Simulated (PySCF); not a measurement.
**revPBE/cc-pVTZ run of GeO (SMILES [O]=[Ge])**

What is the vertical ionisation energy of GeO at revPBE/cc-pVTZ? The job is set up through a Python script.

The calculation is run with PySCF 2.14.0.

9 further runs of the same task are left out: 4 that didn't finish, 5 set aside as unsound or not needed.

**What is known from experiment.**

Germanium monoxide is a closed-shell diatomic with ten valence electrons, isovalent with CO and SiO, and it has a short, strong and polar multiple bond.

The equilibrium Ge–O distance in the X ¹Σ⁺ ground state, compiled from spectroscopy, is 1.625 Å [2]. Two other reference works give 1.651 Å [3] and 1.650 Å [4] for the gaseous molecule. These are old values, too long by about 0.03 Å, and the shorter distance is the one to set beside a computed equilibrium geometry.

The harmonic wavenumber ωₑ of the ground state is 986.49 cm⁻¹, also a compiled spectroscopic value [2]. The observed stretching fundamental of ⁷⁴Ge¹⁶O in an inert gas matrix is 973 cm⁻¹ [5]. The two are different quantities: anharmonicity lowers the fundamental by roughly 9 cm⁻¹, and the matrix can shift it further. A harmonic calculation therefore belongs beside ωₑ.

For the strength of the bond, reference works give 669 kJ/mol [6] and, in an older compilation, a dissociation energy of 6.89 eV [7]; on a common scale they differ by about 4 kJ/mol. Both are somewhat higher than the later accepted value of roughly 660 kJ/mol. The polarity of the bond appears in a total dipole moment of 3.282 D for the gaseous molecule [1].

The compiled standard entropy of the gas, 219.91 J/(mol K) [8], is an old value, lower than later tables by about 4 J/(mol K).

Sources

[1] a printed reference work, on electric dipole moments of small molecules
[2] a printed reference work, on spectroscopic constants of ground-state diatomic molecules
[3] a printed reference work, on bond energies and lengths of gaseous monoxides
[4] a printed reference work, on bond properties of heteronuclear diatomic molecules
[5] a printed reference work, on vibrational frequencies of diatomic molecules and radicals
[6] a printed reference work, on melting points, boiling points and bond dissociation energies
[7] a printed reference work, on electron affinities and diatomic molecule dissociation energies
[8] a printed reference work, on germanium electrode potentials and thermodynamic data

The runs below aren't set against these values.

### Step 1. The structure to begin with

GeO has 2 atoms, charge 0, and is taken as a singlet. As SMILES, `[O]=[Ge]`. The shape comes from GFN2-xTB, which is rough for such elements, and wasn't checked as a minimum.

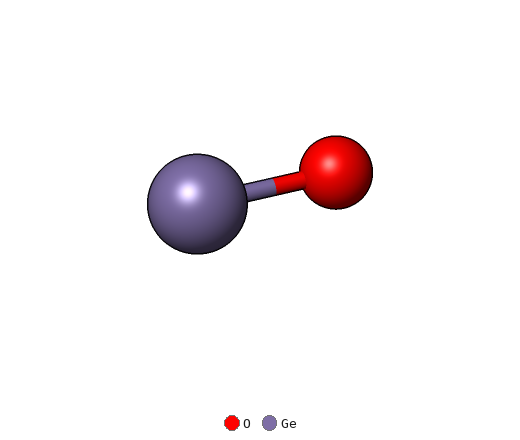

The structure, seen from a chosen angle (oxygen red, germanium purple).

### Step 2. The energy at revPBE/cc-pVTZ

File job.py:

```python
from pyscf import gto, dft

molecule = gto.M(
    atom='O 0.000000 0.000000 0.000000; Ge 0.000000 0.000000 1.576490',
    max_memory=1860,
    basis='cc-pvtz',
    charge=0,
    verbose=3,
)

mf = dft.RKS(molecule, xc='revpbe')
mf.conv_tol = 1e-10
mf.grids.level = 5
mf.kernel()
if not mf.converged:
    mf = mf.newton().run(mf.mo_coeff, mf.mo_occ)

energy = mf.e_tot
print('E(%s) = %.9f' % ('REVPBE', energy))
```

Command:

```
$ OMP_NUM_THREADS=1 python job.py
```

Standard output:

```text
converged SCF energy = -2152.11760932123
E(REVPBE) = -2152.117609321
```

Wall time 6 s (1 thread of Arm Neoverse V2, shared host); peak memory 0.34 GiB.

### Step 3. The doublet cation at the same level

File calc.py:

```python
from pyscf import gto, dft

system = gto.Mole()
system.atom = '''
O    0.000000   0.000000   0.000000
Ge   0.000000   0.000000   1.576490
'''
system.basis = 'cc-pvtz'
system.max_memory = 1860
system.verbose = 3
system.charge = 1
system.spin = 1
system.build()

mf = dft.UKS(system)
mf.xc = 'revpbe'
mf.grids.level = 5
mf.conv_tol = 1e-10
mf.kernel()
if not mf.converged:
    mf = mf.newton().run(mf.mo_coeff, mf.mo_occ)

e_tot = mf.e_tot
print('E(%s) = %.9f' % ('REVPBE', e_tot))
```

Command:

```
$ OMP_NUM_THREADS=1 python calc.py
```

Standard output:

```text
WARN: HOMO -0.298188041385508 >= LUMO -0.29818804138551

converged SCF energy = -2151.71783350066  <S^2> = 0.75472055  2S+1 = 2.004715
E(REVPBE) = -2151.717833501
```

It took 11 s on 1 thread of Arm Neoverse V2, shared host; peak memory 0.35 GiB.

### Step 4. Results

Level: revPBE/cc-pVTZ.

| quantity | value |
| --- | --- |
| singlet GeO: total energy | -2152.11761 Eh |
| singlet GeO: dipole moment | 2.67 D |
| singlet GeO: HOMO energy | -7.05 eV |
| singlet GeO: LUMO energy | -2.58 eV |
| singlet GeO: HOMO–LUMO gap | 4.48 eV |
| doublet cation: total energy | -2151.71783 Eh |
| doublet cation: HOMO energy (highest over α and β) | -15.78 eV |
| doublet cation: LUMO energy (lowest over α and β) | -14.74 eV |
| doublet cation: ⟨S²⟩ | 0.755 |
| vertical ionisation energy (to the doublet cation) | 10.878 eV |

The vertical ionisation energy comes to 10.88 eV (1050 kJ/mol). −ε(HOMO) before ionisation, 7.05 eV, is 3.83 eV below this ionisation energy.
